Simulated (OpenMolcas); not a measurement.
# SiH3 (silyl radical): a chain of runs

Wanted: the energy (ROHF/ANO-R0), then the energy (CASSCF(7,7)/ANO-R2), then a single-point energy (CASPT2(7,7)/ANO-R2) of SiH3 (silyl radical). 

Program for the calculation: OpenMolcas 26.06.

**Experimental background.**

The silyl radical is a pyramid of $C_{3v}$ symmetry with three Si–H bonds and an unpaired electron in a silicon orbital of mixed 3s and 3p character; the values below are compiled ones from reference works. The 3p part of that orbital appears in ESR of the radical isolated in krypton, where the $^{29}\mathrm{Si}$ anisotropic coupling constant $B$ has a magnitude of $24$ G [5]. The isotropic $^{1}\mathrm{H}$ coupling of the matrix-trapped radical is $8.1$ G [6]. In krypton the radical rotates, and the observed $g_\perp = 2.005$ and $g_\parallel = 2.007$ [5] are motional averages, not the principal values of a fixed molecule.

The pyramid inverts through a planar form, and its umbrella mode $\nu_2$ ($A_1$) lies at $727.9\ \mathrm{cm^{-1}}$ in the gas [4]. This is an anharmonic interval in a double-well potential, so a harmonic frequency computed at the pyramidal minimum should lie above it.

For the energy of the bonds, the enthalpy of formation of the gas at $298$ K is given as $205.4 \pm 13$ kJ/mol [1] and as $200.4 \pm 2.5$ kJ/mol [2], which agree within their uncertainties. The $\mathrm{H_2Si{-}H}$ dissociation energy is listed as $268$ kJ/mol [3], which is low against the usual value of about $290$ kJ/mol and is doubtful as a benchmark. Adding an electron to the half-filled orbital releases $1.406$ eV, the electron affinity [3].

Sources

[1] a printed reference work, on heats of formation of free radicals
[2] a printed reference work, on enthalpies of formation of free radicals
[3] a printed reference work, on structure and properties of AH3 type molecules
[4] a printed reference work, on vibrational frequencies of pyramidal XH3 molecules
[5] a printed reference work, on ESR of matrix-isolated Group IV hydride radicals
[6] a printed reference work, on EPR hyperfine couplings of small inorganic radicals

The runs below aren't set against these values.

### Step 1. Starting point

SiH3 has 4 atoms, charge 0, and is taken as a doublet. SMILES: `[SiH3]`. The coordinates come from a PBE0-D4/def2-TZVP relaxation.

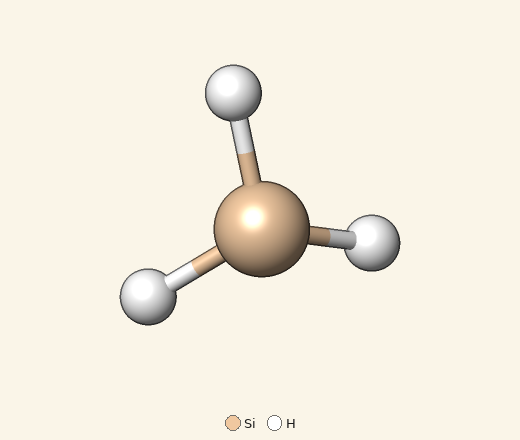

The structure, seen from a chosen angle (silicon light orange, hydrogen white).

### Step 2. The energy at ROHF/ANO-R0 (sfX2C) (run 1)

File step1.inp:

```
* H3Si Hartree-Fock
>>> EXPORT MOLCAS_PRINT=2

&GATEWAY
 COORD
 4
 bohr
 Si     0.55516374    -0.05083363    -0.30997178
 H      1.05664036     1.25723479     2.12386319
 H     -0.42337424    -2.64873462     0.11362923
 H     -1.18842986     1.44233346    -1.92750175
 BASIS = ANO-R0
 GROUP = NoSym

&SEWARD

&SCF
 UHF
 SPIN = 2
 PRORBITALS = 0

&RASSCF
 FILEORB = $Project.UnaOrb
 SPIN = 2
 NACTEL = 1 0 0
 INACTIVE = 8
 RAS2 = 1
 OUTORBITALS = Canonical
 ORBLISTING = Nothing
```

The run is started by

```bash
$ export MOLCAS_MEM=1860
$ pymolcas step1.inp > step1.log
```

What it wrote:

```text
--- Start Module: gateway ---
[...]
--- Stop Module: gateway /rc=_RC_ALL_IS_WELL_ ---
[...]
      Basis functions           12
[...]
--- Start Module: scf ---
[...]
       Convergence after   9 Iterations
[...]
::    Total SCF energy                               -290.9278342481
[...]
      Total spin, S                                     0.5025625462
[...]
--- Stop Module: scf /rc=_RC_ALL_IS_WELL_ ---
--- Start Module: rasscf ---
[...]
      Number of active orbitals                  1
[...]
      Spin quantum number                      0.5
[...]
      Active orbitals                            1
[...]
      Number of CSFs                             1
[...]
      Number of root(s) required                 1
[...]
      Convergence after  7 iterations
[...]
      printout of CI-coefficients larger than  0.05 for root  1
      energy=    -290.927156
      conf/sym  1     Coeff  Weight
             1  u   1.00000 1.00000
      Natural orbitals and occupation numbers for root  1
      sym 1:   1.000000
      ************************************************************************************************************************
      *                                                    Final results                                                     *
[...]
::    RASSCF root number  1 Total energy:   -290.92715617
[...]
      Total electronic charge=   17.000000
      Total            charge=   -0.000000
[...]
      Dipole Moment (debye):
      Origin of the operator (angstrom)=    0.2556   -0.0234   -0.1427
                   X=  7.1023E-01               Y= -6.5035E-02               Z= -3.9657E-01           Total=  8.1604E-01
      Quadrupole Moment (debye*angstrom):
[...]
--- Stop Module: rasscf /rc=_RC_ALL_IS_WELL_ ---
[...]
```

Run time: 3.9 s. Hardware: 1 thread of Intel Xeon Platinum 8259CL at 2.50GHz (Skylake/Cascade Lake), shared host; peak memory 0.41 GiB.

### Step 3. A single-point energy at CASSCF(7,7)/ANO-R2 (sfX2C, RICD fitting) (run 2)

File step2.input:

```
&GATEWAY
  COORD
  4
  bohr
  Si     0.55516374    -0.05083363    -0.30997178
  H      1.05664036     1.25723479     2.12386319
  H     -0.42337424    -2.64873462     0.11362923
  H     -1.18842986     1.44233346    -1.92750175
  BASIS
  ANO-R0
  GROUP
  NoSym

&SEWARD

&RASSCF
  FILEORB
  $CurrDir/step1.RasOrb
  SPIN
  2
  NACTEL
  7 0 0
  INACTIVE
  5
  RAS2
  7
  ORBLISTING
  Nothing
>>> COPY $Project.RunFile RUNFIL1
>>> COPY $Project.RasOrb INPORB

&GATEWAY
  COORD
  4
  bohr
  Si     0.55516374    -0.05083363    -0.30997178
  H      1.05664036     1.25723479     2.12386319
  H     -0.42337424    -2.64873462     0.11362923
  H     -1.18842986     1.44233346    -1.92750175
  BASIS
  ANO-R2
  GROUP
  NoSym
  RICD

&SEWARD
>>> COPY $Project.RunFile RUNFIL2

&EXPBAS

&RASSCF
  FILEORB
  $Project.ExpOrb
  SPIN
  2
  NACTEL
  7 0 0
  INACTIVE
  5
  RAS2
  7
  ORBLISTING
  Nothing
```

The run is started by

```bash
$ export MOLCAS_MEM=1860
$ pymolcas step2.input > step2.log
```

What it wrote:

```text
--- Start Module: gateway ---
[...]
--- Stop Module: gateway /rc=_RC_ALL_IS_WELL_ ---
[...]
      Basis functions           12
[...]
      Number of active orbitals                  7
[...]
      Spin quantum number                      0.5
[...]
      Active orbitals                            7
[...]
      Number of CSFs                           784
[...]
      Number of root(s) required                 1
[...]
      Convergence after  5 iterations
[...]
      printout of CI-coefficients larger than  0.05 for root  1
      energy=    -290.957470
      conf/sym  1111111     Coeff  Weight
             1  222u000  -0.98235 0.96501
            83  220u020  -0.06306 0.00398
           115  202u002  -0.06305 0.00398
      Natural orbitals and occupation numbers for root  1
      sym 1:   1.985267   1.975393   1.975392   0.999866   0.021712   0.021185   0.021185
      ************************************************************************************************************************
      *                                                    Final results                                                     *
[...]
::    RASSCF root number  1 Total energy:   -290.95746969
[...]
      Basis functions           81
[...]
--- Start Module: expbas ---
[...]
--- Stop Module: expbas /rc=_RC_ALL_IS_WELL_ ---
--- Start Module: rasscf ---
[...]
      Convergence after 17 iterations
[...]
      Natural orbitals and occupation numbers for root  1
      sym 1:   1.986084   1.976916   1.976916   1.000826   0.025852   0.016702   0.016702
      ************************************************************************************************************************
      *                                                    Final results                                                     *
[...]
::    RASSCF root number  1 Total energy:   -291.28918471
[...]
      Total electronic charge=   17.000000
      Total            charge=   -0.000000
[...]
      Dipole Moment (debye):
      Origin of the operator (angstrom)=    0.2556   -0.0234   -0.1427
                   X= -7.1594E-03               Y=  6.5145E-04               Z=  3.9753E-03           Total=  8.2149E-03
      Quadrupole Moment (debye*angstrom):
[...]
--- Stop Module: rasscf /rc=_RC_ALL_IS_WELL_ ---
[...]
```

It took 12 s on 1 thread of Intel Xeon Platinum 8259CL at 2.50GHz (Skylake/Cascade Lake), shared host; peak memory 0.41 GiB.

### Step 4. A single-point energy at CASPT2(7,7)/ANO-R2 (sfX2C, RICD fitting, ipea shift 0.25 Eh, pt2 variant SS) (run 3)

File step3.inp:

```
&GATEWAY
  Coord
  4
  bohr
  Si     0.55516374    -0.05083363    -0.30997178
  H      1.05664036     1.25723479     2.12386319
  H     -0.42337424    -2.64873462     0.11362923
  H     -1.18842986     1.44233346    -1.92750175
  Basis = ANO-R2
  Group = NoSym
  RICD

&SEWARD

&RASSCF
  FileOrb = $CurrDir/step2.RasOrb
  Spin = 2
  Nactel = 7 0 0
  Inactive = 5
  Ras2 = 7
  OrbListing = Nothing

&CASPT2
  Imaginary = 0.2
```

The run is started by

```bash
$ export MOLCAS_MEM=1860
$ pymolcas step3.inp > step3.log
```

What it wrote:

```text
--- Start Module: gateway ---
[...]
--- Stop Module: gateway /rc=_RC_ALL_IS_WELL_ ---
[...]
      Basis functions           81
[...]
--- Start Module: rasscf ---
[...]
      Number of active orbitals                  7
[...]
      Spin quantum number                      0.5
[...]
      Active orbitals                            7
[...]
      Number of CSFs                           784
[...]
      Number of root(s) required                 1
[...]
      Convergence after  5 iterations
[...]
      printout of CI-coefficients larger than  0.05 for root  1
      energy=    -291.289185
      conf/sym  1111111     Coeff  Weight
             1  222u000  -0.98450 0.96923
            83  220u020  -0.05020 0.00252
           115  202u002  -0.05020 0.00252
      Natural orbitals and occupation numbers for root  1
      sym 1:   1.986086   1.976921   1.976921   1.000826   0.025850   0.016698   0.016698
      ************************************************************************************************************************
      *                                                    Final results                                                     *
[...]
::    RASSCF root number  1 Total energy:   -291.28918472
[...]
      Total electronic charge=   17.000000
      Total            charge=   -0.000000
[...]
      Dipole Moment (debye):
      Origin of the operator (angstrom)=    0.2556   -0.0234   -0.1427
                   X= -7.2957E-03               Y=  6.6895E-04               Z=  4.0556E-03           Total=  8.3739E-03
      Quadrupole Moment (debye*angstrom):
[...]
--- Stop Module: rasscf /rc=_RC_ALL_IS_WELL_ ---
[...]
--- Start Module: caspt2 ---
[...]
      E2 (Variational):          -0.2705332768
      Total energy:            -291.5597179957
[...]
      Reference weight:           0.95621
[...]
::    CASPT2 Root  1     Total energy:   -291.55971800
[...]
--- Stop Module: caspt2 /rc=_RC_ALL_IS_WELL_ ---
[...]
```

It took 9 s on 1 thread of Intel Xeon Platinum 8259CL at 2.50GHz (Skylake/Cascade Lake), shared host; peak memory 0.085 GiB.

### Step 5. Outcome

```
                                                 quantity          value
                         run 1, ROHF/ANO-R0: total energy  -290.92716 Eh
                        run 1, ROHF/ANO-R0: dipole moment         0.82 D
                  run 2, CASSCF(7,7)/ANO-R2: total energy  -291.28918 Eh
run 2, CASSCF(7,7)/ANO-R2: dipole moment (CASSCF density)         0.01 D
                  run 3, CASPT2(7,7)/ANO-R2: total energy  -291.55972 Eh
run 3, CASPT2(7,7)/ANO-R2: dipole moment (CASSCF density)         0.01 D
```

In words: Mulliken charges (run 2, CASSCF(7,7)/ANO-R2) run from -0.04 on H2 to +0.13 on Si1; they depend strongly on the basis.
